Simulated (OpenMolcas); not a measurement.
# PH (SMILES [PH]): a chain of runs

Aim: a series of 9 runs (ROHF/6-31G*, CASSCF(6,5)/6-31G*, CASPT2(6,5)/6-31G*, CASPT2[IPEA 0](6,5)/6-31G*, SC-NEVPT2(6,5)/6-31G*, PC-NEVPT2(6,5)/6-31G*, MC-PDFT[tPBE](6,5)/6-31G*, MRCI(6,5)/6-31G*, and more) of PH. 

Program for the calculation: OpenMolcas 26.06.

**What is known from experiment.**

The values here are for the free PH radical in the gas phase and its deuterated form PD, all taken from reference works. For the X ³Σ⁻ ground state, an equilibrium P–H bond length of 1.422 Å is tabulated [2]. Rotational analysis of the emission bands of ³¹P²H gives r₀ = 1.429 Å in the same state and 1.461 Å in the excited A ³Π state [3], so the bond lengthens by 0.032 Å on excitation. The r₀ values are effective lengths for the lowest vibrational level and include zero-point motion, which makes them longer than the equilibrium length by roughly 0.01 Å.

The rotational constants B₀, from the electronic emission spectrum, are 8.412 cm⁻¹ (X ³Σ⁻) and 8.025 cm⁻¹ (A ³Π) for ³¹P¹H, and 4.363 and 4.175 cm⁻¹ for the same two states of ³¹P²H [3]. Deuteration nearly halves B₀ because it almost doubles the reduced mass, while the drop from X to A in both isotopologues reflects the longer bond of the excited state. These constants also refer to the lowest vibrational level, and so lie slightly below the equilibrium constants.

The harmonic frequency ωₑ of the ground state is tabulated as 2380 cm⁻¹ [2], but this is an old value, and later measurements give about 2365 cm⁻¹. The electron affinity of the neutral radical is 1.03 eV [1].

Sources

[1] a printed reference work, on molecular dipole moments, polarizabilities and electron affinities
[2] a printed reference work, on ab initio calculations of small molecule properties
[3] a printed reference work, on spectroscopic constants of diatomic molecules

This is context; the session makes no direct comparison.

**1. The system as given**

PH: 2 atoms, total charge 0, spin state triplet. SMILES: `[PH]`. The P1–H2 distance was set to 1.749 Å, away from the relaxed value.

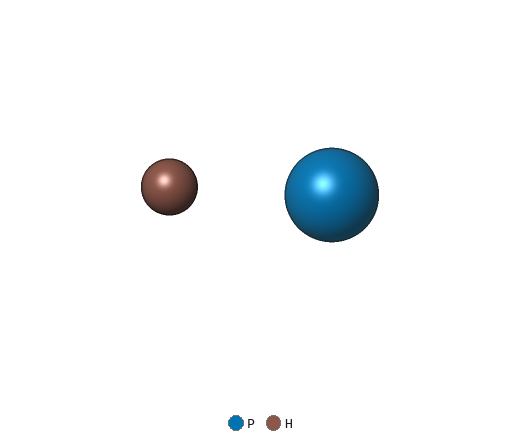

The structure, seen from a chosen angle (phosphorus blue, hydrogen brown).

**2. The energy at ROHF/6-31G(d) (spherical functions) (run 1)**

Input file input.xyz:

```xyz
2

P      0.000000     0.000000    -0.349730
H      0.000000     0.000000     1.399070
```

Input file step1.input:

```
* HP Hartree-Fock
>>> EXPORT MOLCAS_PRINT=2
&GATEWAY
BasLib=$CurrDir
Coord=input.xyz
Basis=6-31Gs
Group=NoSym
&SEWARD
&SCF
UHF
Spin=3
PrOrbitals=1 1
&RASSCF
FileOrb=$Project.UnaOrb
Spin=3
Nactel=2 0 0
Inactive=7
Ras2=2
OutOrbitals=Canonical
OrbListing=Nothing
```

The basis set 6-31G* is read from a file made from the Basis Set Exchange's data (not shown).

On the command line:

```sh
$ export MOLCAS_MEM=1860
$ pymolcas step1.input > step1.log
```

The program printed:

```text
--- Start Module: gateway ---
[...]
--- Stop Module: gateway /rc=_RC_ALL_IS_WELL_ ---
[...]
      Basis functions           20
[...]
--- Start Module: scf ---
[...]
       Convergence after  15 Iterations
[...]
::    Total SCF energy                               -341.2347898834
[...]
      Total spin, S                                     1.0133932732
[...]
--- Stop Module: scf /rc=_RC_ALL_IS_WELL_ ---
[...]
--- Start Module: rasscf ---
[...]
      Number of active orbitals                  2
[...]
      Spin quantum number                      1.0
[...]
      Active orbitals                            2
[...]
      Number of CSFs                             1
[...]
      Number of root(s) required                 1
[...]
      Convergence after  7 iterations
[...]
      printout of CI-coefficients larger than  0.05 for root  1
      energy=    -341.228786
      conf/sym  11     Coeff  Weight
             1  uu   1.00000 1.00000
      Natural orbitals and occupation numbers for root  1
      sym 1:   1.000000   1.000000
      ************************************************************************************************************************
      *                                                    Final results                                                     *
[...]
::    RASSCF root number  1 Total energy:   -341.22878597
[...]
      Total electronic charge=   16.000000
      Total            charge=   -0.000000
[...]
      Dipole Moment (debye):
      Origin of the operator (angstrom)=    0.0000    0.0000   -0.2946
                   X= -1.2647E-13               Y=  1.0017E-13               Z= -2.1912E-02           Total=  2.1912E-02
      Quadrupole Moment (debye*angstrom):
[...]
--- Stop Module: rasscf /rc=_RC_ALL_IS_WELL_ ---
[...]
```

Wall time 4.2 s (1 thread of AMD EPYC 7R43 (Zen 3), shared host); peak memory 0.37 GiB.

**3. The energy at CASSCF(6,5)/6-31G(d) (spherical functions) (run 2)**

input.xyz is that of step 2.

Input file step2.inp:

```
* HP CASSCF

&GATEWAY
 BasLib = $CurrDir
 Coord = input.xyz
 Basis = 6-31Gs
 Group = NoSym

&SEWARD

&RASSCF
 FileOrb = $CurrDir/step1.RasOrb
 Spin = 3
 Nactel = 6 0 0
 Inactive = 5
 Ras2 = 5
 OrbListing = Nothing
```

The basis set 6-31G* is read from a file made from the Basis Set Exchange's data (not shown).

On the command line:

```sh
$ export MOLCAS_MEM=1860
$ pymolcas step2.inp > step2.log
```

The program printed:

```text
--- Start Module: gateway ---
[...]
--- Stop Module: gateway /rc=_RC_ALL_IS_WELL_ ---
--- Start Module: seward ---
[...]
      Basis functions           20
--- Stop Module: seward /rc=_RC_ALL_IS_WELL_ ---
[...]
--- Start Module: rasscf ---
[...]
      Number of active orbitals                  5
[...]
      Spin quantum number                      1.0
[...]
      Active orbitals                            5
[...]
      Number of CSFs                            45
[...]
      Number of root(s) required                 1
[...]
      Convergence after 11 iterations
[...]
      printout of CI-coefficients larger than  0.05 for root  1
      energy=    -341.258779
      conf/sym  11111     Coeff  Weight
             1  22uu0  -0.97807 0.95661
             8  2uduu   0.06424 0.00413
            15  2uuud  -0.05240 0.00275
            30  20uu2   0.17916 0.03210
      Natural orbitals and occupation numbers for root  1
      sym 1:   1.996147   1.927359   1.000000   1.000000   0.076494
      ************************************************************************************************************************
      *                                                    Final results                                                     *
[...]
::    RASSCF root number  1 Total energy:   -341.25877936
[...]
      Total electronic charge=   16.000000
      Total            charge=   -0.000000
[...]
      Dipole Moment (debye):
      Origin of the operator (angstrom)=    0.0000    0.0000   -0.2946
                   X=  1.3620E-14               Y=  2.3352E-13               Z=  1.2653E-01           Total=  1.2653E-01
      Quadrupole Moment (debye*angstrom):
[...]
--- Stop Module: rasscf /rc=_RC_ALL_IS_WELL_ ---
[...]
```

It took 3.3 s on 1 thread of AMD EPYC 7R43 (Zen 3), shared host; peak memory 0.37 GiB.

**4. A single-point energy at CASPT2(6,5)/6-31G(d) (spherical functions) (run 3)**

input.xyz is that of step 3.

Input file step3.inp:

```
>>> EXPORT MOLCAS_PRINT=2

&GATEWAY
  BasLib
  $CurrDir
  Coord
  input.xyz
  Basis
  6-31Gs
  Group
  NoSym

&SEWARD

&RASSCF
  FileOrb
  $CurrDir/step2.RasOrb
  Spin
  3
  Nactel
  6 0 0
  Inactive
  5
  Ras2
  5
  OrbListing
  Nothing

&CASPT2
  IPEA
  0.25
  Imaginary
  0.1
  Frozen
  5
```

The basis set 6-31G* is read from a file made from the Basis Set Exchange's data (not shown).

On the command line:

```sh
$ export MOLCAS_MEM=1860
$ pymolcas step3.inp > step3.log
```

The program printed:

```text
--- Start Module: gateway ---
[...]
--- Stop Module: gateway /rc=_RC_ALL_IS_WELL_ ---
[...]
      Basis functions           20
[...]
--- Start Module: rasscf ---
[...]
      Number of active orbitals                  5
[...]
      Spin quantum number                      1.0
[...]
      Active orbitals                            5
[...]
      Number of CSFs                            45
[...]
      Number of root(s) required                 1
[...]
      Convergence after  4 iterations
[...]
      printout of CI-coefficients larger than  0.05 for root  1
      energy=    -341.258779
      conf/sym  11111     Coeff  Weight
             1  22uu0  -0.97807 0.95661
             8  2uduu   0.06424 0.00413
            15  2uuud  -0.05240 0.00275
            30  20uu2   0.17916 0.03210
      Natural orbitals and occupation numbers for root  1
      sym 1:   1.996147   1.927359   1.000000   1.000000   0.076494
      ************************************************************************************************************************
      *                                                    Final results                                                     *
[...]
::    RASSCF root number  1 Total energy:   -341.25877936
[...]
      Total electronic charge=   16.000000
      Total            charge=   -0.000000
[...]
      Dipole Moment (debye):
      Origin of the operator (angstrom)=    0.0000    0.0000   -0.2946
                   X= -8.5829E-14               Y=  1.6500E-13               Z=  1.2653E-01           Total=  1.2653E-01
      Quadrupole Moment (debye*angstrom):
[...]
--- Stop Module: rasscf /rc=_RC_ALL_IS_WELL_ ---
--- Start Module: caspt2 ---
[...]
 ###    WARNING: User changed nr of frozen orbitals.                         ###
 ###############################################################################
[...]
      E2 (Variational):          -0.0587479805
      Total energy:            -341.3175273454
[...]
      Reference weight:           0.97316
[...]
::    CASPT2 Root  1     Total energy:   -341.31752735
[...]
--- Stop Module: caspt2 /rc=_RC_ALL_IS_WELL_ ---
[...]
```

Run time: 3 s. Hardware: 1 thread of AMD EPYC 7R43 (Zen 3), shared host; peak memory 0.37 GiB.

Runs 4 to 8 aren't shown in full; the table further down has their settings and results.

**5. The energy at MRACPF(6,5)/6-31G(d) (spherical functions) (run 9)**

input.xyz is that of step 4.

Input file step9.inp:

```
* HP MR-ACPF

&GATEWAY
 BasLib=$CurrDir
 Coord=input.xyz
 Basis=6-31Gs
 Group=NoSym

&SEWARD

&RASSCF
 FileOrb=$CurrDir/step2.RasOrb
 Spin=3
 Nactel=6 0 0
 Inactive=5
 Ras2=5
 OrbListing=Nothing

&MOTRA
 LumOrb
 Frozen=5

&GUGA
 Electrons=6
 Spin=3
 Inactive=0
 Active=5
 CIAll=1

&MRCI
 ACPF
```

The basis set 6-31G* is read from a file made from the Basis Set Exchange's data (not shown).

On the command line:

```sh
$ export MOLCAS_MEM=1860
$ pymolcas step9.inp > step9.log
```

The program printed:

```text
--- Start Module: gateway ---
[...]
--- Stop Module: gateway /rc=_RC_ALL_IS_WELL_ ---
[...]
      Basis functions           20
[...]
      Number of active orbitals                  5
[...]
      Spin quantum number                      1.0
[...]
      Active orbitals                            5
[...]
      Number of CSFs                            45
[...]
      Number of root(s) required                 1
[...]
      Convergence after  4 iterations
[...]
      printout of CI-coefficients larger than  0.05 for root  1
      energy=    -341.258779
      conf/sym  11111     Coeff  Weight
             1  22uu0  -0.97807 0.95661
             8  2uduu   0.06424 0.00413
            15  2uuud  -0.05240 0.00275
            30  20uu2   0.17916 0.03210
      Natural orbitals and occupation numbers for root  1
      sym 1:   1.996147   1.927359   1.000000   1.000000   0.076494
      ************************************************************************************************************************
      *                                                    Final results                                                     *
[...]
::    RASSCF root number  1 Total energy:   -341.25877936
[...]
      Dipole Moment (debye):
      Origin of the operator (angstrom)=    0.0000    0.0000   -0.2946
                   X= -8.5829E-14               Y=  1.6500E-13               Z=  1.2653E-01           Total=  1.2653E-01
      Quadrupole Moment (debye*angstrom):
[...]
      *** WARNING: Default frozen orbitals is overwritten by user input.
      *** Default values:   5
[...]
--- Start Module: guga ---
[...]
--- Stop Module: guga /rc=_RC_ALL_IS_WELL_ ---
--- Start Module: mrci ---
[...]
       USE THE DEFAULT ACPF G-VALUE GFAC=  0.33333333333333331
[...]
    MR ACPF CALCULATION.
[...]
            REFERENCE CI ENERGY:  -341.25877936
[...]
        ACPF CORRELATION ENERGY:    -0.07592766
                    ACPF ENERGY:  -341.33470702
[...]
      Total electronic charge=   16.000000
      Total            charge=    0.000000
[...]
  ACPF State   1     Total energy:   -341.33470702
[...]
--- Stop Module: mrci /rc=_RC_ALL_IS_WELL_ ---
[...]
```

It took 3.3 s on 1 thread of AMD EPYC 7R43 (Zen 3), shared host; peak memory 0.37 GiB.

**6. The series**

| run | level | active rule | inactive | energy (Eh) | dipole moment (D) of the reference | wall time |
| --- | --- | --- | --- | --- | --- | --- |
| 1 | ROHF/6-31G* (spherical functions) | – | – | -341.228786 | 0.02 | 4.2 s |
| 2 | CASSCF(6,5)/6-31G* (spherical functions) | full valence | 5 | -341.258779 | 0.13 | 3.3 s |
| 3 | CASPT2(6,5)/6-31G* (spherical functions) | full valence | 5 | -341.317527 | 0.13 | 3 s |
| 4 | CASPT2[IPEA 0](6,5)/6-31G* (spherical functions) | full valence | 5 | -341.323312 | 0.13 | 3.6 s |
| 5 | SC-NEVPT2(6,5)/6-31G* (spherical functions) | full valence | 5 | -341.316676 | 0.13 | 3 s |
| 6 | PC-NEVPT2(6,5)/6-31G* (spherical functions) | full valence | 5 | -341.317168 | 0.13 | 3.3 s |
| 7 | MC-PDFT[tPBE](6,5)/6-31G* (spherical functions) | full valence | 5 | -341.661546 | 0.13 | 3.3 s |
| 8 | MRCI(6,5)/6-31G* (spherical functions) | full valence | 5 | -341.332475 | 0.13 | 3.3 s |
| 9 | MRACPF(6,5)/6-31G* (spherical functions) | full valence | 5 | -341.334707 | 0.13 | 3.3 s |

**7. Results**

```
                                                 quantity          value
                  run 9, MRACPF(6,5)/6-31G*: total energy  -341.33471 Eh
run 9, MRACPF(6,5)/6-31G*: dipole moment (CASSCF density)         0.13 D
```

Below the ROHF energy at the same shape and in the same basis (6-31G*): CASSCF(6,5) -30.0 mEh; CASPT2(6,5) -88.7 mEh; CASPT2[IPEA 0](6,5) -94.5 mEh; SC-NEVPT2(6,5) -87.9 mEh; PC-NEVPT2(6,5) -88.4 mEh; MRCI(6,5) -103.7 mEh. Active-space methods hold only the correlation inside their space unless a perturbation or CI step follows. All runs together took 30 s, the longest 4.2 s.
